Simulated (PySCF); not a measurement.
# C2H2O2: excited-state relaxation

Wanted: excited-state relaxation for C2H2O2 (`O=CC=O`).

Computed with PySCF 2.14.0 and routines of our own; the level stands in each step. Atoms count from 0.

**What is known from experiment.**

The structural and thermochemical values given here for gaseous glyoxal are compiled in reference works.

Electron diffraction combined with ultraviolet spectroscopic data gives $r_g$ bond lengths of $1.526 \pm 0.003$ Å for C–C, $1.212 \pm 0.002$ Å for C=O and $1.132 \pm 0.008$ Å for C–H [1]. The accompanying angles are $121.2 \pm 0.2^\circ$ for C–C=O and $112.2 \pm 1.7^\circ$ for H–C–C [1].

Ultraviolet spectroscopy gives a C–H length $r_0$ of $1.109 \pm 0.008$ Å in the ground state $X\,^1A_g$ and $1.115 \pm 0.01$ Å in the excited state $A\,^1A_u$ [1]. The two states thus agree within their uncertainties. The ground-state $r_0$ is 0.023 Å shorter than $r_g$, and the different definitions probably account for much of this: $r_g$ is a thermal average of the internuclear distance, whereas $r_0$ is an effective length derived from ground-state rotational constants. Anharmonic stretching makes the C–H $r_g$ longer than the equilibrium distance by roughly 0.02 Å.

The standard enthalpy of formation of the gas from the elements is $-212$ kJ/mol [2]. A comparison with electronic energies requires thermal terms and the zero-point energy, which is roughly 90 kJ/mol for the molecule and is partly offset by that of the elements.

Sources

[1] a printed reference work, on structures of free polyatomic molecules
[2] a printed reference work, on standard thermodynamic properties of inorganic and organic substances

This is context; the session makes no direct comparison.

## 1. The starting structure

6 atoms, charge 0, multiplicity 1; geometry from: GFN2-xTB.

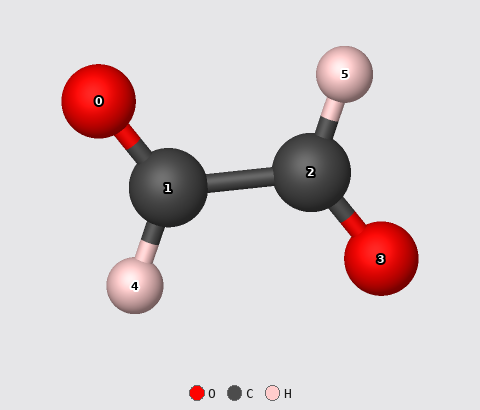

The starting geometry (oxygen red, carbon dark grey, hydrogen pink).

## 2. Optimising the geometry at BHandHLYP/def2-TZVP

What the job is given:

```
{"job": {"xc": "BHandHLYP", "basis": "def2-TZVP", "grid": 1, "kind": "geom"}, "charge": 0, "multiplicity": 1}
O      1.393302    -0.316295     0.975180
C      0.756804    -0.056765    -0.004770
C     -0.755939     0.057514    -0.003287
O     -1.394365     0.319336    -0.981331
H      1.215026     0.121649    -0.993541
H     -1.211706    -0.123449     0.986175
```

On the command line:

```
$ OMP_NUM_THREADS=1 python excited_run.py task.json out
```

This one command runs all jobs of the session in turn.

Output:

```text
step   0  E = -227.79237904  max force = 0.015384
step   1  E = -227.77908066  max force = 0.044080
step   2  E = -227.79068559  max force = 0.018887
step   3  E = -227.79324214  max force = 0.002020
step   4  E = -227.79325204  max force = 0.002871
step   5  E = -227.79328379  max force = 0.000256
step   6  E = -227.79328391  max force = 0.000094
optimisation converged
```

Run time: 16 s. Hardware: 1 thread of Arm Neoverse V1, shared host; peak memory 0.54 GiB.

The steps of the relaxation: (the energy doesn't fall at every step)

```csv
step,energy from step 0 (eV),largest force component (eV/Å)
0,0.0000,0.7911
1,0.3619,2.2667
2,0.0461,0.9712
3,-0.0235,0.1039
4,-0.0238,0.1476
5,-0.0246,0.0132
6,-0.0246,0.0048
```

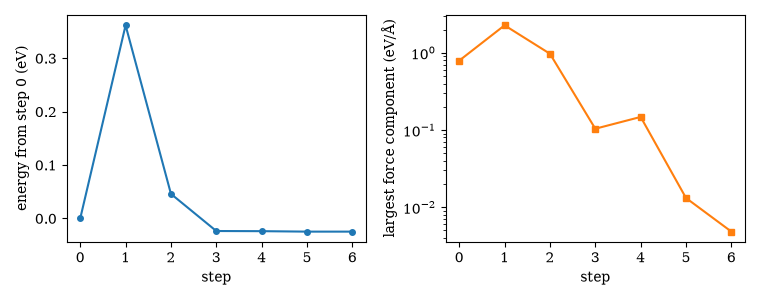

Energy and largest force along the relaxation.

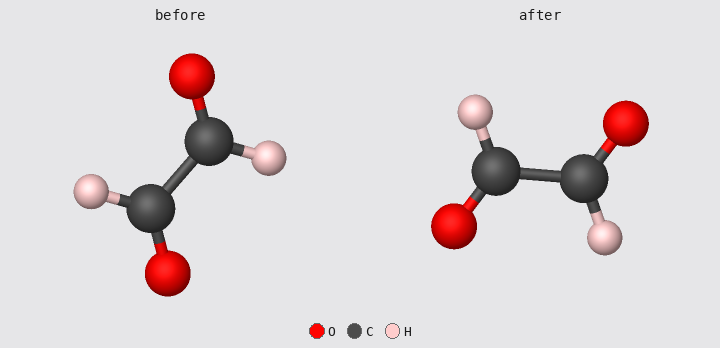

The geometry before (left) and after (right).

Close pairs (by a distance rule), those that changed most:

```csv
bond,before (Å),after (Å),change (Å)
O0–C1,1.197,1.187,-0.010
C2–O3,1.197,1.187,-0.010
C2–H5,1.104,1.096,-0.008
C1–H4,1.104,1.096,-0.008
C1–C2,1.517,1.513,-0.004
```

The end geometry stands in the next job.

```csv
at the end point,value
point group (found at 0.08 Å tolerance),C2h
"rotational constants (GHz, main isotopes)","56.923, 4.898, 4.510"
dipole moment (D),0.00
```

## 3. Excited-state relaxation: TDDFT BHandHLYP/def2-TZVP

What the job is given:

```
{"job": {"kind": "xopt", "state": "S1", "method": "TDDFT", "freq": true, "xc": "BHandHLYP", "basis": "def2-TZVP", "grid": 1}, "charge": 0, "multiplicity": 1}
O     -1.613448     0.179717     0.526324
C     -0.441694     0.008089     0.610261
C      0.442291    -0.007333    -0.618057
O      1.614022    -0.178797    -0.533474
H      0.082031    -0.149342     1.560374
H     -0.081280     0.149831    -1.568306
```

With the program's defaults for keys left out, this is: TDDFT BHandHLYP/def2-TZVP excited-state geometry optimisation, gas phase.

Output:

```text
final grid: 25664 points
cycle   1  E = -227.5943209645  dE =  8.049e-01  |g| = 9.963e-01  |ddm| = 2.023e+00
cycle   2  E = -227.2992824975  dE =  2.950e-01  |g| = 1.663e+00  |ddm| = 1.323e+00
cycle   3  E = -227.7926874811  dE = -4.934e-01  |g| = 4.105e-02  |ddm| = 8.604e-01
cycle   4  E = -227.7932103885  dE = -5.229e-04  |g| = 1.547e-02  |ddm| = 6.001e-02
cycle   5  E = -227.7932768871  dE = -6.650e-05  |g| = 4.445e-03  |ddm| = 1.531e-02
cycle   6  E = -227.7932831327  dE = -6.246e-06  |g| = 1.670e-03  |ddm| = 7.552e-03
cycle   7  E = -227.7932838914  dE = -7.587e-07  |g| = 2.718e-04  |ddm| = 1.782e-03
cycle   8  E = -227.7932839070  dE = -1.565e-08  |g| = 5.693e-05  |ddm| = 2.716e-04
cycle   9  E = -227.7932839074  dE = -4.085e-10  |g| = 3.296e-05  |ddm| = 4.853e-05
cycle  10  E = -227.7932839076  dE = -1.897e-10  |g| = 4.016e-06  |ddm| = 2.164e-05
converged SCF energy = -227.7932839076

vertical S1 at the ground-state geometry: 3.0134 eV
step    E(state)/Eh    max force   excitation/eV  root
  0    -227.68346971   0.022431     2.9539      1
  1    -227.68367066   0.006797     2.8809      1
  2    -227.68473853   0.002845     2.8504      1
  3    -227.68494151   0.006144     2.8795      1
  4    -227.68508413   0.001755     2.8432      1
  5    -227.68515190   0.000786     2.8500      1
  6    -227.68514938   0.000720     2.8599      1
  7    -227.68516000   0.000146     2.8546      1
optimisation converged
vertical emission 2.8546 eV, adiabatic 2.9422 eV, Stokes shift 0.1589 eV, reorganisation 0.0712 (excited) and 0.0876 eV (ground)
in n-hexane: absorption 3.0342 eV (f = 0.0003, root 1), emission 2.8749 eV (f = 0.0003, root 1)
in dimethylsulfoxide: absorption 3.0806 eV (f = 0.0003, root 1), emission 2.9144 eV (f = 0.0004, root 1)
zero-point change -0.0717 eV, 0-0 energy 2.8705 eV
frequencies of the excited state (cm-1): 260 417 532 811 817 998 1267 1268 1604 1684 3080 3082
```

It took 4.8 min on 1 thread of Arm Neoverse V1, shared host; peak memory 0.56 GiB.

From this job:

```csv
quantity,value
"vertical absorption, S1",3.01 eV
"adiabatic energy, S1",2.94 eV
"vertical emission, S1",2.85 eV
"Stokes shift, S1",0.16 eV
"geometry moved (RMSD), S1",0.030 Å
```

Bonds of the start that changed most:

```csv
bond,start (Å),end (Å)
C1–C2,1.513,1.483
O0–C1,1.187,1.209
C2–O3,1.187,1.209
C2–H5,1.096,1.091
C1–H4,1.096,1.091
```

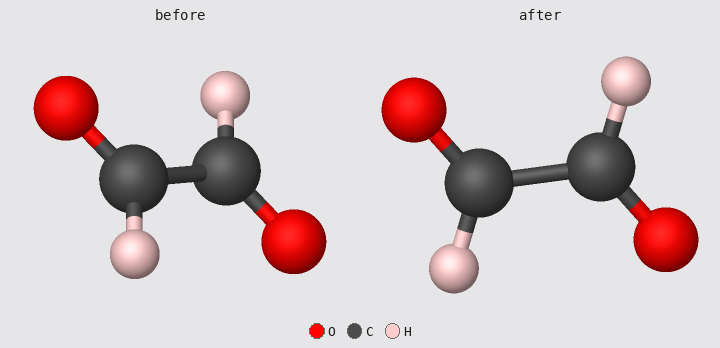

Before and after.

## 4. Excited-state relaxation: UKS BHandHLYP/def2-TZVP

What the job is given:

```
{"job": {"kind": "xopt", "state": "T1", "method": "UKS", "freq": true, "xc": "BHandHLYP", "basis": "def2-TZVP", "grid": 1}, "charge": 0, "multiplicity": 1}
O     -1.613448     0.179717     0.526324
C     -0.441694     0.008089     0.610261
C      0.442291    -0.007333    -0.618057
O      1.614022    -0.178797    -0.533474
H      0.082031    -0.149342     1.560374
H     -0.081280     0.149831    -1.568306
```

Level: UKS BHandHLYP/def2-TZVP excited-state geometry optimisation, gas phase.

Output:

```text
final grid: 25664 points
cycle   1  E = -227.5943209645  dE =  8.049e-01  |g| = 9.963e-01  |ddm| = 2.023e+00
cycle   2  E = -227.2992824975  dE =  2.950e-01  |g| = 1.663e+00  |ddm| = 1.323e+00
cycle   3  E = -227.7926874811  dE = -4.934e-01  |g| = 4.105e-02  |ddm| = 8.604e-01
cycle   4  E = -227.7932103885  dE = -5.229e-04  |g| = 1.547e-02  |ddm| = 6.001e-02
cycle   5  E = -227.7932768871  dE = -6.650e-05  |g| = 4.445e-03  |ddm| = 1.531e-02
cycle   6  E = -227.7932831327  dE = -6.246e-06  |g| = 1.670e-03  |ddm| = 7.552e-03
cycle   7  E = -227.7932838914  dE = -7.587e-07  |g| = 2.718e-04  |ddm| = 1.782e-03
cycle   8  E = -227.7932839070  dE = -1.565e-08  |g| = 5.693e-05  |ddm| = 2.716e-04
cycle   9  E = -227.7932839074  dE = -4.085e-10  |g| = 3.296e-05  |ddm| = 4.853e-05
cycle  10  E = -227.7932839076  dE = -1.897e-10  |g| = 4.016e-06  |ddm| = 2.164e-05
converged SCF energy = -227.7932839076

vertical T1 at the ground-state geometry: 2.5246 eV
step    E(state)/Eh    max force   <S^2>
  0    -227.70131801   0.027830    2.0298
  1    -227.70139611   0.009803    2.0303
  2    -227.70255052   0.003761    2.0307
  3    -227.70256003   0.008711    2.0309
  4    -227.70303497   0.003097    2.0308
  5    -227.70310085   0.000758    2.0307
  6    -227.70310488   0.000341    2.0308
optimisation converged
vertical emission 2.3680 eV, adiabatic 2.4539 eV, Stokes shift 0.1566 eV, reorganisation 0.0707 (excited) and 0.0859 eV (ground)
zero-point change -0.0450 eV, 0-0 energy 2.4089 eV
frequencies of the excited state (cm-1): 260 432 524 788 830 1002 1277 1286 1633 1942 3133 3144
```

Run time: 3 min. Hardware: 1 thread of Arm Neoverse V1, shared host; peak memory 0.63 GiB.

Key values:

```csv
quantity,value
"vertical gap at the ground-state geometry, T1",2.52 eV
"adiabatic energy, T1",2.45 eV
"vertical gap at the relaxed geometry, T1",2.37 eV
"difference of the two gaps, T1",0.16 eV
"geometry moved (RMSD), T1",0.030 Å
```

Bonds of the start that changed most:

```csv
bond,start (Å),end (Å)
C1–C2,1.513,1.478
O0–C1,1.187,1.212
C2–O3,1.187,1.212
C1–H4,1.096,1.086
C2–H5,1.096,1.086
```

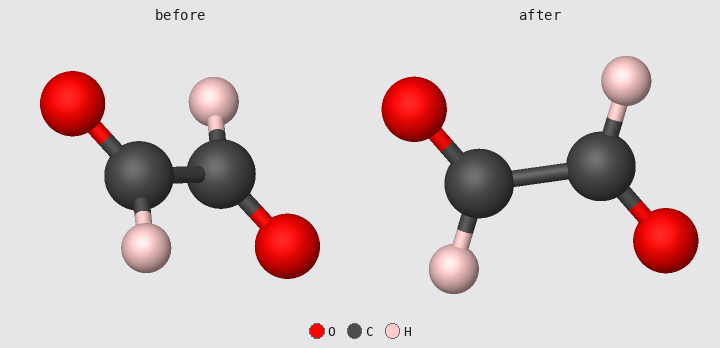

Before and after.

## 5. Outcome

| quantity | value |
| --- | --- |
| point group | C2h |
| rotational constants (main isotopes) | 56.92, 4.90, 4.51 GHz |
| vertical absorption, S1 (step 3, TDDFT BHandHLYP/def2-TZVP) | 3.01 eV |
| adiabatic energy, S1 (step 3, TDDFT BHandHLYP/def2-TZVP) | 2.94 eV |
| vertical emission, S1 (step 3, TDDFT BHandHLYP/def2-TZVP) | 2.85 eV |
| Stokes shift, S1 (step 3, TDDFT BHandHLYP/def2-TZVP) | 0.16 eV |
| vertical gap at the ground-state geometry, T1 (step 4, UKS BHandHLYP/def2-TZVP) | 2.52 eV |
| adiabatic energy, T1 (step 4, UKS BHandHLYP/def2-TZVP) | 2.45 eV |
| vertical gap at the relaxed geometry, T1 (step 4, UKS BHandHLYP/def2-TZVP) | 2.37 eV |
| difference of the two gaps, T1 (step 4, UKS BHandHLYP/def2-TZVP) | 0.16 eV |

**Reading.** The optimisation took 6 steps and gained 0.025 eV; among the close pairs (by a distance rule), O0–C1 changed most, from 1.197 to 1.187 Å. In step 3 (excited-state relaxation), among the bonds C1–C2 changes most, from 1.513 to 1.483 Å. In step 4 (excited-state relaxation), among the bonds C1–C2 changes most, from 1.513 to 1.478 Å. ΔSCF (UKS) and response values aren't on one footing and may follow different states, so their differences aren't method errors alone, and singlets and triplets from the two don't rank.
